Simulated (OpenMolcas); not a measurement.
# triplet LiF: a chain of runs

We compute the energy (ROHF/STO-3G), then a single-point energy (CASSCF(8,8)/STO-3G), then the energy (CASPT2(8,8)/STO-3G), then a single-point energy, then a single-point energy (SC-NEVPT2(8,8)/STO-3G), then a single-point energy, then the energy (MC-PDFT[tPBE](8,8)/STO-3G) of triplet LiF. 

The results are computed with OpenMolcas 26.06.

**Experimental background.**

These values describe the gas-phase molecule, not the rock-salt crystal, and are taken from reference works.

Molecular spectroscopy gives a harmonic wavenumber ωe of 910.3 cm⁻¹ and a rotational constant Be of 1.345 cm⁻¹ for the X ¹Σ⁺ ground state [9]. Both fit the common isotopologue ⁷Li¹⁹F; with ⁶Li the first would be about 6% higher and the second about 12% higher. The counterpart of ωe is a computed harmonic wavenumber, not an anharmonic fundamental.

For the structure, one compilation gives an equilibrium distance of 1.56 Å [7] and another a bond length of 1.564 Å [8]. The second figure also follows from Be with the masses of ⁷Li and ¹⁹F.

The electric dipole moment is given as 6.3 D [2], 6.33 D [3] and 21.11 × 10⁻³⁰ C m [1]. The last two are the same value in different units, to within rounding.

In thermochemistry, the bond energy is put at 135.8 kcal/mol [4], 138 kcal/mol [6] and 573 kJ/mol [5], the last falling between the other two. These energies refer to separation into neutral atoms, although the molecule is strongly ionic near its equilibrium distance. Their spread of about 2 kcal/mol makes them a coarse test of a calculation.

For the gas-phase reaction Li + HF → LiF + H, the energy change is −0.95 kcal/mol with zero-point energy included and +3.50 kcal/mol without it [10]. The sign changes because the stiff vibration of HF holds much more zero-point energy than that of LiF. A difference of bare electronic energies therefore belongs beside the positive value.

Sources

[1] a printed reference work, on ionic bonding in gas-phase alkali halide molecules
[2] a printed reference work, on supercell quantum mechanical methods for crystal defects
[3] a printed reference work, on bond lengths and dipole moments of small molecules
[4] a printed reference work, on bonding in heteronuclear diatomic molecules
[5] a printed reference work, on melting points, boiling points and bond dissociation energies
[6] a printed reference work, on polar covalence and bond energies of gaseous halides
[7] a printed reference work, on thermodynamic properties and molecular dipole moments tables
[8] a printed reference work, on calculated and experimental geometries of small molecules
[9] a printed reference work, on spectroscopic constants of diatomic molecules
[10] a printed reference work, on ab initio potential surface of lithium-hydrogen fluoride reaction

This is context; the session makes no direct comparison.

**1. The molecule**

LiF: 2 atoms, total charge 0, spin state triplet. SMILES of the parent species: `[Li][F]`. The shape is that of a PBE0-D4/def2-TZVP optimisation. That shape belongs to the parent species and isn't relaxed for this state.

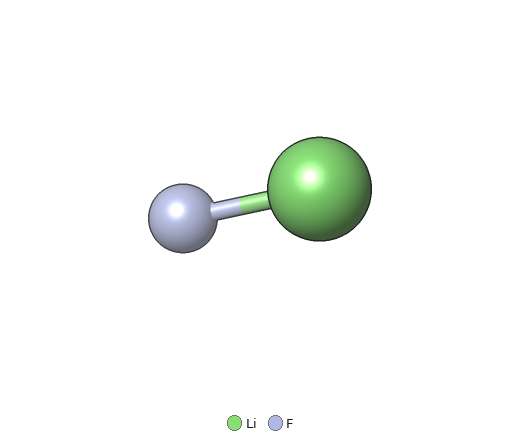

Viewed from a chosen angle; lithium green, fluorine light blue.

**2. The energy at ROHF/STO-3G (run 1)**

input.xyz reads:

```xyz
2

Li    -0.664430     0.218370    -0.344950
F      0.664430    -0.218370     0.344950
```

step1.inp reads:

```
&GATEWAY
BasLib=$CurrDir
Coord=input.xyz
Basis=STO-3G
Group=NoSym
&SEWARD
&SCF
UHF
Spin=3
PrOrbitals=1 1
&RASSCF
FileOrb=$Project.UnaOrb
Spin=3
Nactel=2 0 0
Inactive=5
Ras2=2
OutOrbitals=Canonical
OrbListing=Nothing
```

The basis set STO-3G is read from a file made from the Basis Set Exchange's data (not shown).

The run is started by

```bash
$ export MOLCAS_MEM=1860
$ pymolcas step1.inp > step1.log
```

Standard output:

```text
--- Start Module: gateway ---
[...]
--- Stop Module: gateway /rc=_RC_ALL_IS_WELL_ ---
[...]
      Basis functions           10
[...]
--- Start Module: scf ---
[...]
       Convergence after  19 Iterations
[...]
::    Total SCF energy                               -105.3150104328
[...]
      Total spin, S                                     1.0001797909
[...]
--- Stop Module: scf /rc=_RC_ALL_IS_WELL_ ---
[...]
--- Start Module: rasscf ---
[...]
      Number of active orbitals                  2
[...]
      Spin quantum number                      1.0
[...]
      Active orbitals                            2
[...]
      Number of CSFs                             1
[...]
      Number of root(s) required                 1
[...]
      Convergence after  6 iterations
[...]
      printout of CI-coefficients larger than  0.05 for root  1
      energy=    -105.314689
      conf/sym  11     Coeff  Weight
             1  uu   1.00000 1.00000
      Natural orbitals and occupation numbers for root  1
      sym 1:   1.000000   1.000000
      ************************************************************************************************************************
      *                                                    Final results                                                     *
[...]
::    RASSCF root number  1 Total energy:   -105.31468877
[...]
      Total electronic charge=   12.000000
      Total            charge=   -0.000000
[...]
      Dipole Moment (debye):
      Origin of the operator (angstrom)=    0.3060   -0.1006    0.1589
                   X=  3.2644E+00               Y= -1.0729E+00               Z=  1.6948E+00           Total=  3.8314E+00
      Quadrupole Moment (debye*angstrom):
[...]
--- Stop Module: rasscf /rc=_RC_ALL_IS_WELL_ ---
[...]
```

It took 6.6 s on 1 thread of AMD EPYC 7R43 (Zen 3), shared host; peak memory 0.37 GiB.

**3. The energy at CASSCF(8,8)/STO-3G (run 2)**

input.xyz is that of step 2.

step2.inp reads:

```
* FLi CASSCF

&GATEWAY
  BasLib=$CurrDir
  Coord=input.xyz
  Basis=STO-3G
  Group=NoSym

&SEWARD

&RASSCF
  FileOrb=$CurrDir/step1.RasOrb
  Spin=3
  Nactel=8 0 0
  Inactive=2
  Ras2=8
  OrbListing=Nothing
  OrbAppear=Compact
```

The basis set STO-3G is read from a file made from the Basis Set Exchange's data (not shown).

The run is started by

```bash
$ export MOLCAS_MEM=1860
$ pymolcas step2.inp > step2.log
```

Standard output:

```text
--- Start Module: gateway ---
[...]
--- Stop Module: gateway /rc=_RC_ALL_IS_WELL_ ---
--- Start Module: seward ---
[...]
      Basis functions           10
--- Stop Module: seward /rc=_RC_ALL_IS_WELL_ ---
[...]
--- Start Module: rasscf ---
[...]
      Number of active orbitals                  8
[...]
      Spin quantum number                      1.0
[...]
      Active orbitals                            8
[...]
      Number of CSFs                          2352
[...]
      Number of root(s) required                 1
[...]
      Convergence after  8 iterations
[...]
      printout of CI-coefficients larger than  0.05 for root  1
      energy=    -105.320630
      conf/sym  11111111     Coeff  Weight
             1  222uu000   0.99723 0.99446
      Natural orbitals and occupation numbers for root  1
      sym 1:   1.999479   1.995956   1.997480   1.000998   0.997836   0.002514   0.002526   0.003211
      ************************************************************************************************************************
      *                                                    Final results                                                     *
[...]
::    RASSCF root number  1 Total energy:   -105.32063041
[...]
      Total electronic charge=   12.000000
      Total            charge=   -0.000000
[...]
      Dipole Moment (debye):
      Origin of the operator (angstrom)=    0.3060   -0.1006    0.1589
                   X=  3.3014E+00               Y= -1.0850E+00               Z=  1.7140E+00           Total=  3.8749E+00
      Quadrupole Moment (debye*angstrom):
[...]
--- Stop Module: rasscf /rc=_RC_ALL_IS_WELL_ ---
[...]
```

It took 4.8 s on 1 thread of AMD EPYC 7R43 (Zen 3), shared host; peak memory 0.36 GiB.

**4. The energy at CASPT2(8,8)/STO-3G (run 3)**

input.xyz is that of step 3.

step3.input reads:

```
&GATEWAY
 BasLib = $CurrDir
 Coord = input.xyz
 Basis = STO-3G
 Group = NoSym

&SEWARD

&RASSCF
 FileOrb = $CurrDir/step2.RasOrb
 Spin = 3
 Nactel = 8 0 0
 Inactive = 2
 Ras2 = 8
 OrbListing = Nothing
 OrbAppear = Compact

&CASPT2
 IPEA = 0.25
 Imaginary = 0.1
 Frozen = 1
```

The basis set STO-3G is read from a file made from the Basis Set Exchange's data (not shown).

The run is started by

```bash
$ export MOLCAS_MEM=1860
$ pymolcas step3.input > step3.log
```

Standard output:

```text
--- Start Module: gateway ---
[...]
--- Stop Module: gateway /rc=_RC_ALL_IS_WELL_ ---
[...]
      Basis functions           10
[...]
--- Start Module: rasscf ---
[...]
      Number of active orbitals                  8
[...]
      Spin quantum number                      1.0
[...]
      Active orbitals                            8
[...]
      Number of CSFs                          2352
[...]
      Number of root(s) required                 1
[...]
      Convergence after  5 iterations
[...]
      printout of CI-coefficients larger than  0.05 for root  1
      energy=    -105.320630
      conf/sym  11111111     Coeff  Weight
             1  222uu000  -0.99723 0.99446
      Natural orbitals and occupation numbers for root  1
      sym 1:   1.999479   1.995959   1.997480   1.000994   0.997839   0.002514   0.002523   0.003211
      ************************************************************************************************************************
      *                                                    Final results                                                     *
[...]
::    RASSCF root number  1 Total energy:   -105.32063040
[...]
      Total electronic charge=   12.000000
      Total            charge=   -0.000000
[...]
      Dipole Moment (debye):
      Origin of the operator (angstrom)=    0.3060   -0.1006    0.1589
                   X=  3.3014E+00               Y= -1.0850E+00               Z=  1.7140E+00           Total=  3.8749E+00
      Quadrupole Moment (debye*angstrom):
[...]
--- Stop Module: rasscf /rc=_RC_ALL_IS_WELL_ ---
[...]
--- Start Module: caspt2 ---
[...]
 ###    WARNING: User changed nr of frozen orbitals.                         ###
 ###############################################################################
[...]
      E2 (Variational):          -0.0002107858
      Total energy:            -105.3208411897
[...]
      Reference weight:           0.99994
[...]
::    CASPT2 Root  1     Total energy:   -105.32084119
[...]
--- Stop Module: caspt2 /rc=_RC_ALL_IS_WELL_ ---
[...]
```

Wall time 5.7 s (1 thread of AMD EPYC 7R43 (Zen 3), shared host); peak memory 0.37 GiB.

**5. The energy at CASPT2[IPEA 0](8,8)/STO-3G (run 4)**

input.xyz is that of step 4.

step4.input reads:

```
>>> EXPORT MOLCAS_PRINT=2
&GATEWAY
BasLib=$CurrDir
Coord=input.xyz
Basis=STO-3G
Group=NoSym
&SEWARD
&RASSCF
FileOrb=$CurrDir/step2.RasOrb
Spin=3
Nactel=8 0 0
Inactive=2
Ras2=8
OrbListing=Nothing
OrbAppear=Compact
&CASPT2
IPEA=0
Imaginary=0.1
Frozen=1
```

The basis set STO-3G is read from a file made from the Basis Set Exchange's data (not shown).

The run is started by

```bash
$ export MOLCAS_MEM=1860
$ pymolcas step4.input > step4.log
```

Standard output:

```text
--- Start Module: gateway ---
[...]
--- Stop Module: gateway /rc=_RC_ALL_IS_WELL_ ---
[...]
      Basis functions           10
[...]
--- Start Module: rasscf ---
[...]
      Number of active orbitals                  8
[...]
      Spin quantum number                      1.0
[...]
      Active orbitals                            8
[...]
      Number of CSFs                          2352
[...]
      Number of root(s) required                 1
[...]
      Convergence after  5 iterations
[...]
      printout of CI-coefficients larger than  0.05 for root  1
      energy=    -105.320630
      conf/sym  11111111     Coeff  Weight
             1  222uu000  -0.99723 0.99446
      Natural orbitals and occupation numbers for root  1
      sym 1:   1.999479   1.995959   1.997480   1.000994   0.997839   0.002514   0.002523   0.003211
      ************************************************************************************************************************
      *                                                    Final results                                                     *
[...]
::    RASSCF root number  1 Total energy:   -105.32063040
[...]
      Total electronic charge=   12.000000
      Total            charge=   -0.000000
[...]
      Dipole Moment (debye):
      Origin of the operator (angstrom)=    0.3060   -0.1006    0.1589
                   X=  3.3014E+00               Y= -1.0850E+00               Z=  1.7140E+00           Total=  3.8749E+00
      Quadrupole Moment (debye*angstrom):
[...]
--- Stop Module: rasscf /rc=_RC_ALL_IS_WELL_ ---
[...]
--- Start Module: caspt2 ---
[...]
 ###    WARNING: User changed nr of frozen orbitals.                         ###
 ###############################################################################
[...]
      E2 (Variational):          -0.0002163011
      Total energy:            -105.3208467050
[...]
      Reference weight:           0.99993
[...]
::    CASPT2 Root  1     Total energy:   -105.32084671
[...]
--- Stop Module: caspt2 /rc=_RC_ALL_IS_WELL_ ---
[...]
```

Run time: 5.7 s. Hardware: 1 thread of AMD EPYC 7R43 (Zen 3), shared host; peak memory 0.36 GiB.

**6. The energy at SC-NEVPT2(8,8)/STO-3G (run 5)**

input.xyz is that of step 5.

step5.input reads:

```
&gateway
baslib=$CurrDir
coord=input.xyz
basis=STO-3G
group=NoSym
&seward
&rasscf
fileorb=$CurrDir/step2.RasOrb
spin=3
nactel=8 0 0
inactive=2
ras2=8
orblisting=Nothing
orbappear=Compact
&caspt2
sc-nevpt2
frozen=1
```

The basis set STO-3G is read from a file made from the Basis Set Exchange's data (not shown).

The run is started by

```bash
$ export MOLCAS_MEM=1860
$ pymolcas step5.input > step5.log
```

Standard output:

```text
--- Start Module: gateway ---
[...]
--- Stop Module: gateway /rc=_RC_ALL_IS_WELL_ ---
[...]
      Basis functions           10
[...]
--- Start Module: rasscf ---
[...]
      Number of active orbitals                  8
[...]
      Spin quantum number                      1.0
[...]
      Active orbitals                            8
[...]
      Number of CSFs                          2352
[...]
      Number of root(s) required                 1
[...]
      Convergence after  5 iterations
[...]
      printout of CI-coefficients larger than  0.05 for root  1
      energy=    -105.320630
      conf/sym  11111111     Coeff  Weight
             1  222uu000  -0.99723 0.99446
      Natural orbitals and occupation numbers for root  1
      sym 1:   1.999479   1.995959   1.997480   1.000994   0.997839   0.002514   0.002523   0.003211
      ************************************************************************************************************************
      *                                                    Final results                                                     *
[...]
::    RASSCF root number  1 Total energy:   -105.32063040
[...]
      Total electronic charge=   12.000000
      Total            charge=   -0.000000
[...]
      Dipole Moment (debye):
      Origin of the operator (angstrom)=    0.3060   -0.1006    0.1589
                   X=  3.3014E+00               Y= -1.0850E+00               Z=  1.7140E+00           Total=  3.8749E+00
      Quadrupole Moment (debye*angstrom):
[...]
--- Stop Module: rasscf /rc=_RC_ALL_IS_WELL_ ---
[...]
--- Start Module: caspt2 ---
[...]
 ###    WARNING: User changed nr of frozen orbitals.                         ###
 ###############################################################################
[...]
      E2 (Variational):          -0.0002167244
[...]
      E2 (Variational):          -0.0002148065
      Total energy:            -105.3208452104
[...]
      Reference weight:           0.99993
[...]
::    SC-NEVPT2 Root  1     Total energy:   -105.32084521
[...]
--- Stop Module: caspt2 /rc=_RC_ALL_IS_WELL_ ---
[...]
```

Run time: 6.6 s. Hardware: 1 thread of AMD EPYC 7R43 (Zen 3), shared host; peak memory 0.36 GiB.

**7. A single-point energy at PC-NEVPT2(8,8)/STO-3G (run 6)**

input.xyz is that of step 6.

step6.input reads:

```
>>> EXPORT MOLCAS_PRINT=2

&GATEWAY
  BasLib=$CurrDir
  Coord=input.xyz
  Basis=STO-3G
  Group=NoSym

&SEWARD

&RASSCF
  FileOrb=$CurrDir/step2.RasOrb
  Spin=3
  Nactel=8 0 0
  Inactive=2
  Ras2=8
  OrbListing=Nothing
  OrbAppear=Compact

&CASPT2
  PC-NEVPT2
  Frozen=1
```

The basis set STO-3G is read from a file made from the Basis Set Exchange's data (not shown).

The run is started by

```bash
$ export MOLCAS_MEM=1860
$ pymolcas step6.input > step6.log
```

Standard output:

```text
--- Start Module: gateway ---
[...]
--- Stop Module: gateway /rc=_RC_ALL_IS_WELL_ ---
[...]
      Basis functions           10
[...]
--- Start Module: rasscf ---
[...]
      Number of active orbitals                  8
[...]
      Spin quantum number                      1.0
[...]
      Active orbitals                            8
[...]
      Number of CSFs                          2352
[...]
      Number of root(s) required                 1
[...]
      Convergence after  5 iterations
[...]
      printout of CI-coefficients larger than  0.05 for root  1
      energy=    -105.320630
      conf/sym  11111111     Coeff  Weight
             1  222uu000  -0.99723 0.99446
      Natural orbitals and occupation numbers for root  1
      sym 1:   1.999479   1.995959   1.997480   1.000994   0.997839   0.002514   0.002523   0.003211
      ************************************************************************************************************************
      *                                                    Final results                                                     *
[...]
::    RASSCF root number  1 Total energy:   -105.32063040
[...]
      Total electronic charge=   12.000000
      Total            charge=   -0.000000
[...]
      Dipole Moment (debye):
      Origin of the operator (angstrom)=    0.3060   -0.1006    0.1589
                   X=  3.3014E+00               Y= -1.0850E+00               Z=  1.7140E+00           Total=  3.8749E+00
      Quadrupole Moment (debye*angstrom):
[...]
--- Stop Module: rasscf /rc=_RC_ALL_IS_WELL_ ---
[...]
--- Start Module: caspt2 ---
[...]
 ###    WARNING: User changed nr of frozen orbitals.                         ###
 ###############################################################################
[...]
      E2 (Variational):          -0.0002167244
[...]
      E2 (Variational):          -0.0002148065
      Total energy:            -105.3208452104
[...]
      Reference weight:           0.99993
[...]
::    PC-NEVPT2 Root  1     Total energy:   -105.32084713
[...]
--- Stop Module: caspt2 /rc=_RC_ALL_IS_WELL_ ---
[...]
```

Run time: 6.9 s. Hardware: 1 thread of AMD EPYC 7R43 (Zen 3), shared host; peak memory 0.36 GiB.

**8. The energy at MC-PDFT[tPBE](8,8)/STO-3G (run 7)**

input.xyz is that of step 7.

step7.inp reads:

```
* FLi MC-PDFT

&GATEWAY
  BasLib=$CurrDir
  Coord=input.xyz
  Basis=STO-3G
  Group=NoSym

&SEWARD

&RASSCF
  FileOrb=$CurrDir/step2.RasOrb
  Spin=3
  Nactel=8 0 0
  Inactive=2
  Ras2=8
  OrbListing=Nothing
  OrbAppear=Compact

&MCPDFT
  KSDFT=T:PBE
```

The basis set STO-3G is read from a file made from the Basis Set Exchange's data (not shown).

The run is started by

```bash
$ export MOLCAS_MEM=1860
$ pymolcas step7.inp > step7.log
```

Standard output:

```text
--- Start Module: gateway ---
[...]
--- Stop Module: gateway /rc=_RC_ALL_IS_WELL_ ---
[...]
      Basis functions           10
[...]
--- Start Module: rasscf ---
[...]
      Number of active orbitals                  8
[...]
      Spin quantum number                      1.0
[...]
      Active orbitals                            8
[...]
      Number of CSFs                          2352
[...]
      Number of root(s) required                 1
[...]
      Convergence after  5 iterations
[...]
      printout of CI-coefficients larger than  0.05 for root  1
      energy=    -105.320630
      conf/sym  11111111     Coeff  Weight
             1  222uu000  -0.99723 0.99446
      Natural orbitals and occupation numbers for root  1
      sym 1:   1.999479   1.995959   1.997480   1.000994   0.997839   0.002514   0.002523   0.003211
      ************************************************************************************************************************
      *                                                    Final results                                                     *
[...]
::    RASSCF root number  1 Total energy:   -105.32063040
[...]
      Total electronic charge=   12.000000
      Total            charge=   -0.000000
[...]
      Dipole Moment (debye):
      Origin of the operator (angstrom)=    0.3060   -0.1006    0.1589
                   X=  3.3014E+00               Y= -1.0850E+00               Z=  1.7140E+00           Total=  3.8749E+00
      Quadrupole Moment (debye*angstrom):
[...]
--- Stop Module: rasscf /rc=_RC_ALL_IS_WELL_ ---
[...]
--- Start Module: mcpdft ---
[...]
 ###    WARNING: Deprecation warning: KSDF should be replaced                ###
 ###    with FUNC keyword                                                    ###
 ###############################################################################
[...]
::    MCPDFT root number  1 Total energy:   -105.53348797
--- Stop Module: mcpdft /rc=_RC_ALL_IS_WELL_ ---
[...]
```

It took 5.4 s on 1 thread of AMD EPYC 7R43 (Zen 3), shared host; peak memory 0.36 GiB.

**9. Results**

| quantity | value |
| --- | --- |
| run 1, ROHF/STO-3G: total energy | -105.31469 Eh |
| run 1, ROHF/STO-3G: dipole moment | 3.83 D |
| run 2, CASSCF(8,8)/STO-3G: total energy | -105.32063 Eh |
| run 2, CASSCF(8,8)/STO-3G: dipole moment (CASSCF density) | 3.87 D |
| run 3, CASPT2(8,8)/STO-3G: total energy | -105.32084 Eh |
| run 3, CASPT2(8,8)/STO-3G: dipole moment (CASSCF density) | 3.87 D |
| run 4, CASPT2[IPEA 0](8,8)/STO-3G: total energy | -105.32085 Eh |
| run 4, CASPT2[IPEA 0](8,8)/STO-3G: dipole moment (CASSCF density) | 3.87 D |
| run 5, SC-NEVPT2(8,8)/STO-3G: total energy | -105.32085 Eh |
| run 5, SC-NEVPT2(8,8)/STO-3G: dipole moment (CASSCF density) | 3.87 D |
| run 6, PC-NEVPT2(8,8)/STO-3G: total energy | -105.32085 Eh |
| run 6, PC-NEVPT2(8,8)/STO-3G: dipole moment (CASSCF density) | 3.87 D |
| run 7, MC-PDFT[tPBE](8,8)/STO-3G: total energy | -105.53349 Eh |
| run 7, MC-PDFT[tPBE](8,8)/STO-3G: dipole moment (CASSCF density) | 3.87 D |
